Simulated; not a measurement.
**AlO (SMILES [O]=[Al]) at 6 levels**

We compute a comparison of 6 runs (U-r2SCAN/3-21G, U-wB97M-V/6-31G, UB2PLYP/3-21G, UB3LYP/3-21G, UPBE/3-21G, UBCCD(T)/6-31G) of AlO. 

The calculation is run with an electronic-structure code.

74 further runs of the same task are left out: 3 that didn't finish, 71 set aside as unsound or not needed.

**What is known from experiment.**

Q: How long is the bond?
A: A compiled value for the doublet Σ ground state is 1.6176 Å [4].

Q: What is known of its rotation and vibration?
A: For ²⁷Al¹⁶O in its ²Σ⁺ ground state, the compiled equilibrium rotational constant B_e is 0.6413856 cm⁻¹ [5]. The harmonic wavenumber ω_e is given as 979.49 cm⁻¹ [5] and 979.2 cm⁻¹ [1]. Both are harmonic constants, to be set beside a harmonic calculation; anharmonicity puts the observed fundamental lower by roughly 14 cm⁻¹.

Q: How strong is the bond?
A: Compiled spectroscopic data give D₀ = 4.23 × 10⁴ cm⁻¹, counted from the ground vibrational state [1]; this is about 5.2 eV. Two older compiled values lie on either side, at 106 kcal/mol (about 4.6 eV) [2] and 5.98 eV [3]. The first is preferred, since later determinations fall near 5.3 eV and the older two miss them widely.

Q: What separates D₀ from a calculated well depth?
A: Zero-point energy makes the well depth larger than D₀ by about 0.06 eV. A calculation without spin-orbit coupling adds roughly 0.02 eV more, because it misses the lowering of the separated atoms.

Q: What is the enthalpy of formation?
A: Compiled values for the gas are 91.2 kJ/mol [6] and 83.68 kJ/mol [7]. Both are old, and later evaluations are lower, near 67 kJ/mol.

Sources

[1] a printed reference work, on spectroscopic constants of ground-state diatomic molecules
[2] a printed reference work, on flame atomization and dissociation of metal compounds
[3] a printed reference work, on flame emission and atomic absorption spectrometry
[4] a printed reference work, on bond properties of heteronuclear diatomic molecules
[5] a printed reference work, on spectroscopic constants of diatomic molecules
[6] a printed reference work, on standard thermodynamic properties of inorganic substances
[7] a printed reference work, on thermochemical data of aluminium and boron compounds

This is context; the session makes no direct comparison.

## (1) The molecule

The species is AlO (2 atoms), meant as a doublet with charge 0. As SMILES, `[O]=[Al]`. The Al2–O1 distance was set to 3.140 Å, away from the relaxed value.

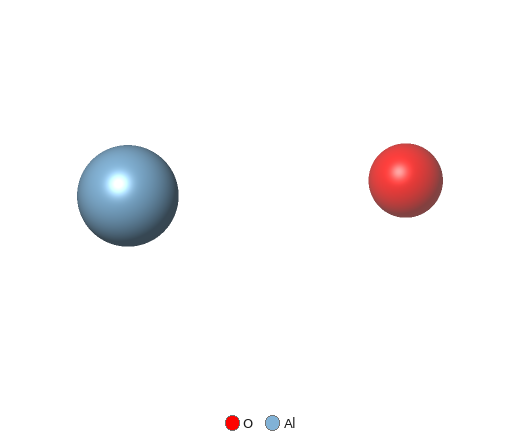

The structure, seen from a chosen angle (oxygen red, aluminium light blue).

## (2) The energy at U-r2SCAN/3-21G (run 1)

The input, in.yaml:

```yaml
basis:
  gaussian: {orbitals: 3-21G.json}
crystal:
  periodic: [false, false, false]
  atoms:
    - {symbol: O, position_ang: [0.000000, 0.000000, -1.570050]}
    - {symbol: Al, position_ang: [0.000000, 0.000000, 1.570050]}
total_charge: 0
magnetization: {spin_polarized: true, initial_magnetization: 1}
hamiltonian: {xc: {name: r2SCAN}}
accuracy: high
```

The basis set 3-21G is read from a file made from the Basis Set Exchange's data (not shown).

On the command line:

```bash
dft run in.yaml --threads 1 --pin off --max-ram 2610MiB --events-out events.jsonl --progress --plain --runs-dir runs
```

The program printed:

```text
Warning: RAYON_NUM_THREADS=1 ignored (pool sized by the plan → 1); use --threads N
Functional definition: r2SCAN
  name "r2SCAN"
  parameter k0 = 0.174
  parameter k1 = 0.065
  parameter a1 = 4.9479
  exchange = r2scan_x(k0 = k0, k1 = k1, a1 = a1)
  correlation = r2scan_c
384 factors; integrals over basis functions are off by at most 4.8e-9 eV
mean field evaluation 1: about -8567.1009 eV, gradient 5.5e1 eV
mean field evaluation 2: about -8282.7605 eV, gradient 1.1e2 eV
mean field evaluation 4: about -8413.5358 eV, gradient 7.6e1 eV
mean field evaluation 8: about -8569.5393 eV, gradient 4.7e1 eV
mean field evaluation 16: about -8588.3631 eV, gradient 3.1e-3 eV
mean field evaluation 32: about -8588.9797 eV, gradient 1.9e-8 eV
mean field evaluation 64: about -8588.9797 eV, gradient 3.3e-5 eV
mean field evaluation 96: about -8588.3801 eV, gradient 7.2e-4 eV
mean field evaluation 128: about -8588.9797 eV, gradient 4.0e-5 eV
mean field evaluation 160: about -8587.8561 eV, gradient 2.2e-5 eV
mean field evaluation 192: about -8588.3130 eV, gradient 5.2e0 eV
mean field evaluation 224: about -8588.9521 eV, gradient 1.5e0 eV
mean field -8588.97971693 eV, -315.6391827775 hartree, gradient 2.3e-8 eV, S^2 1.164042; 20 other end points of the search recorded, 0 dependent functions left out
reference -8588.97972043 eV, -315.6391829061 hartree; 11, 10 occupied and 11, 12 virtual orbitals, 384 factors
Total energy: -8588.97972043 eV, -315.6391829061 hartree
```

Wall time 9.9 s (1 thread of AMD EPYC 9R45 (Zen 5), shared host); peak memory 0.19 GiB.

## (3) A single-point energy at U-wB97M-V/6-31G (run 2)

The input, input.yaml:

```yaml
crystal:
  periodic: [false, false, false]
  atoms:
    - symbol: O
      position_ang: [0.000000, 0.000000, -1.570050]
    - symbol: Al
      position_ang: [0.000000, 0.000000, 1.570050]
basis:
  gaussian: {orbitals: 6-31G}
accuracy: high
magnetization: {spin_polarized: true, initial_magnetization: 1}
hamiltonian: {xc: {name: wB97M-V}}
```

On the command line:

```bash
dft run input.yaml --threads 1 --pin off --max-ram 2610MiB --events-out events.jsonl --progress --plain --runs-dir runs
```

The program printed:

```text
Warning: RAYON_NUM_THREADS=1 ignored (pool sized by the plan → 1); use --threads N
Functional definition: wB97M-V
  name "wB97M-V"
  parameter omega = 0.3/bohr
  parameter cx = 0.15
  parameter cx01 = 1.007
  parameter cx10 = 0.259
  parameter css00 = 0.443
  parameter css04 = -1.437
  parameter css10 = -4.535
  parameter css20 = -3.390
  parameter css43 = 4.278
  parameter cos00 = 1.000
  parameter cos10 = 1.358
  parameter cos20 = 2.924
  parameter cos21 = -8.812
  parameter cos60 = -1.390
  parameter cos61 = 9.142
  parameter b = 6.0
  parameter c = 0.01
  gx(w, u) = 1 - cx + cx01*u + cx10*w
  gss(w, u) = css00 + css04*u^4 + css10*w + css20*w^2 + css43*w^4*u^3
  gos(w, u) = cos00 + cos10*w + (cos20 + cos21*u)*w^2 + (cos60 + cos61*u)*w^6
  exchange = spin_sum(e_x_unif_sr(omega)*gx(b97_w, b97_u_x)) + cx*exact_x_sr(omega) + exact_x_lr(omega)
  correlation = spin_sum(e_c_pw_mod_same_spin*gss(b97_w, b97_u_same))
      + integral(e_c_pw_mod_opposite_spin*gos(b97_w_opposite, b97_u_opposite)) + vv10(b, c)
387 factors; integrals over basis functions are off by at most 3.1e-9 eV
174 factors; integrals over basis functions are off by at most 1.4e-9 eV
mean field evaluation 1: about -8625.1690 eV, gradient 4.2e1 eV
mean field evaluation 2: about -8452.9182 eV, gradient 8.9e1 eV
mean field evaluation 4: about -8633.0892 eV, gradient 2.2e1 eV
mean field evaluation 8: about -8636.2375 eV, gradient 8.1e-1 eV
mean field evaluation 16: about -8636.2900 eV, gradient 1.2e-1 eV
mean field evaluation 32: about -8637.1086 eV, gradient 9.1e-2 eV
mean field evaluation 64: about -8636.8197 eV, gradient 7.6e-1 eV
mean field -8637.10415955 eV, -317.4077234241 hartree, gradient 1.3e-8 eV, S^2 1.100933; 7 other end points of the search recorded, 0 dependent functions left out
reference -8637.10416257 eV, -317.4077235348 hartree; 11, 10 occupied and 11, 12 virtual orbitals, 387 factors
Total energy: -8637.10416257 eV, -317.4077235348 hartree
```

It took 31 s on 1 thread of AMD EPYC 9R45 (Zen 5), shared host; peak memory 0.4 GiB.

Runs 3 to 4 aren't shown in full; the table further down has their settings and results.

## (4) The energy at UPBE/3-21G (run 5)

The input, input.yaml:

```yaml
crystal:
  periodic: [false, false, false]
  atoms:
    - {symbol: O, position_ang: [0.000000, 0.000000, -1.570050]}
    - {symbol: Al, position_ang: [0.000000, 0.000000, 1.570050]}
basis:
  gaussian: {orbitals: 3-21G.json}
magnetization: {spin_polarized: true, initial_magnetization: 1}
hamiltonian: {xc: pbe}
accuracy: high
```

The basis set 3-21G is read from a file made from the Basis Set Exchange's data (not shown).

On the command line:

```bash
dft run input.yaml --threads 1 --pin off --max-ram 2610MiB --events-out events.jsonl --progress --plain --runs-dir runs
```

The program printed:

```text
Warning: RAYON_NUM_THREADS=1 ignored (pool sized by the plan → 1); use --threads N
Functional definition: PBE
  name "PBE"
  parameter kappa = 0.804
  parameter beta = 0.06672455060314922
  exchange = pbe_x(kappa = kappa, mu = beta*pi^2/3)
  correlation = pbe_c(beta = beta)
384 factors; integrals over basis functions are off by at most 4.8e-9 eV
mean field evaluation 1: about -8563.5514 eV, gradient 5.7e1 eV
mean field evaluation 2: about -8165.0238 eV, gradient 7.4e1 eV
mean field evaluation 4: about -8517.4785 eV, gradient 1.2e2 eV
mean field evaluation 8: about -8584.1757 eV, gradient 1.0e1 eV
mean field evaluation 16: about -8585.2102 eV, gradient 8.5e-1 eV
mean field evaluation 32: about -8583.7317 eV, gradient 5.7e0 eV
mean field evaluation 64: about -8584.5287 eV, gradient 3.8e0 eV
mean field evaluation 96: about -8583.9620 eV, gradient 1.0e1 eV
mean field evaluation 128: about -8585.4134 eV, gradient 6.7e-2 eV
mean field evaluation 160: about -8585.1214 eV, gradient 7.1e-1 eV
mean field evaluation 192: about -8585.3529 eV, gradient 3.1e0 eV
mean field -8585.41360126 eV, -315.5081304438 hartree, gradient 2.6e-8 eV, S^2 1.080420; 9 other end points of the search recorded, 0 dependent functions left out
reference -8585.41360361 eV, -315.5081305304 hartree; 11, 10 occupied and 11, 12 virtual orbitals, 384 factors
Total energy: -8585.41360361 eV, -315.5081305304 hartree
```

Run time: 2.7 s. Hardware: 1 thread of AMD EPYC 9R45 (Zen 5), shared host.

## (5) The energy at UBCCD(T)/6-31G (run 6)

The input, job.yaml:

```yaml
crystal:
  periodic: [false, false, false]
  atoms:
    - {symbol: O, position_ang: [0.000000, 0.000000, -1.570050]}
    - {symbol: Al, position_ang: [0.000000, 0.000000, 1.570050]}
basis:
  gaussian: {orbitals: 6-31G}
total_charge: 0
magnetization: {spin_polarized: true, initial_magnetization: 1}
correlation: {method: bccd_t, frozen_orbitals: {Al: 5, O: 1}}
accuracy: high
scf: {omitted_lower_state_checks: [cluster_reference, increment]}
```

On the command line:

```bash
dft run job.yaml --threads 1 --pin off --max-ram 2610MiB --events-out events.jsonl --progress --plain --runs-dir runs
```

The program printed:

```text
Warning: RAYON_NUM_THREADS=1 ignored (pool sized by the plan → 1); use --threads N
[... 28 lines left out ...]
6 core orbitals not correlated: weight in the atoms' cores, before any rotation towards them, 1.000 or more for the frozen orbitals, at most 0.000 for the correlated occupied ones
[... 50 lines left out ...]
Total energy: -8619.17223799 eV, -316.7487374615 hartree
Checks for a lower state left out: cluster_reference, increment
```

Wall time 0.74 s (1 thread of AMD EPYC 9R45 (Zen 5), shared host).

## (6) The series

| run | level | frozen core orbitals | energy (Eh) | ⟨S²⟩ | wall time |
| --- | --- | --- | --- | --- | --- |
| 1 | U-r2SCAN/3-21G | – | -315.639183 | 1.164 | 9.9 s |
| 2 | U-wB97M-V/6-31G | – | -317.407724 | 1.101 | 31 s |
| 3 | UB2PLYP/3-21G | 6 | -315.522384 | 1.460 | 2.4 s |
| 4 | UB3LYP/3-21G | – | -315.741520 | 1.151 | 3.3 s |
| 5 | UPBE/3-21G | – | -315.508131 | 1.080 | 2.7 s |
| 6 | UBCCD(T)/6-31G | 6 | -316.748737 | 1.632 | 0.74 s |

## (7) Summary of results

```
                                          quantity          value
                               run 6: total energy  -316.74874 Eh
run 6: correlation energy (6 core orbitals frozen)     -111.9 mEh
                             run 6: (T) correction      -4.86 mEh
          run 6: ⟨S²⟩ of the reference determinant          1.632
```

**Reading.** Totals of different functionals can't be ranked against each other. Spin contamination of the reference: run 6 ⟨S²⟩ = 1.63, run 3 ⟨S²⟩ = 1.46, run 1 ⟨S²⟩ = 1.16, run 4 ⟨S²⟩ = 1.15, run 2 ⟨S²⟩ = 1.10, run 5 ⟨S²⟩ = 1.08. Where it is this large, the reference is a mixture of spin states, and values that rest on it are in doubt. All runs together took 50 s, the longest 31 s.
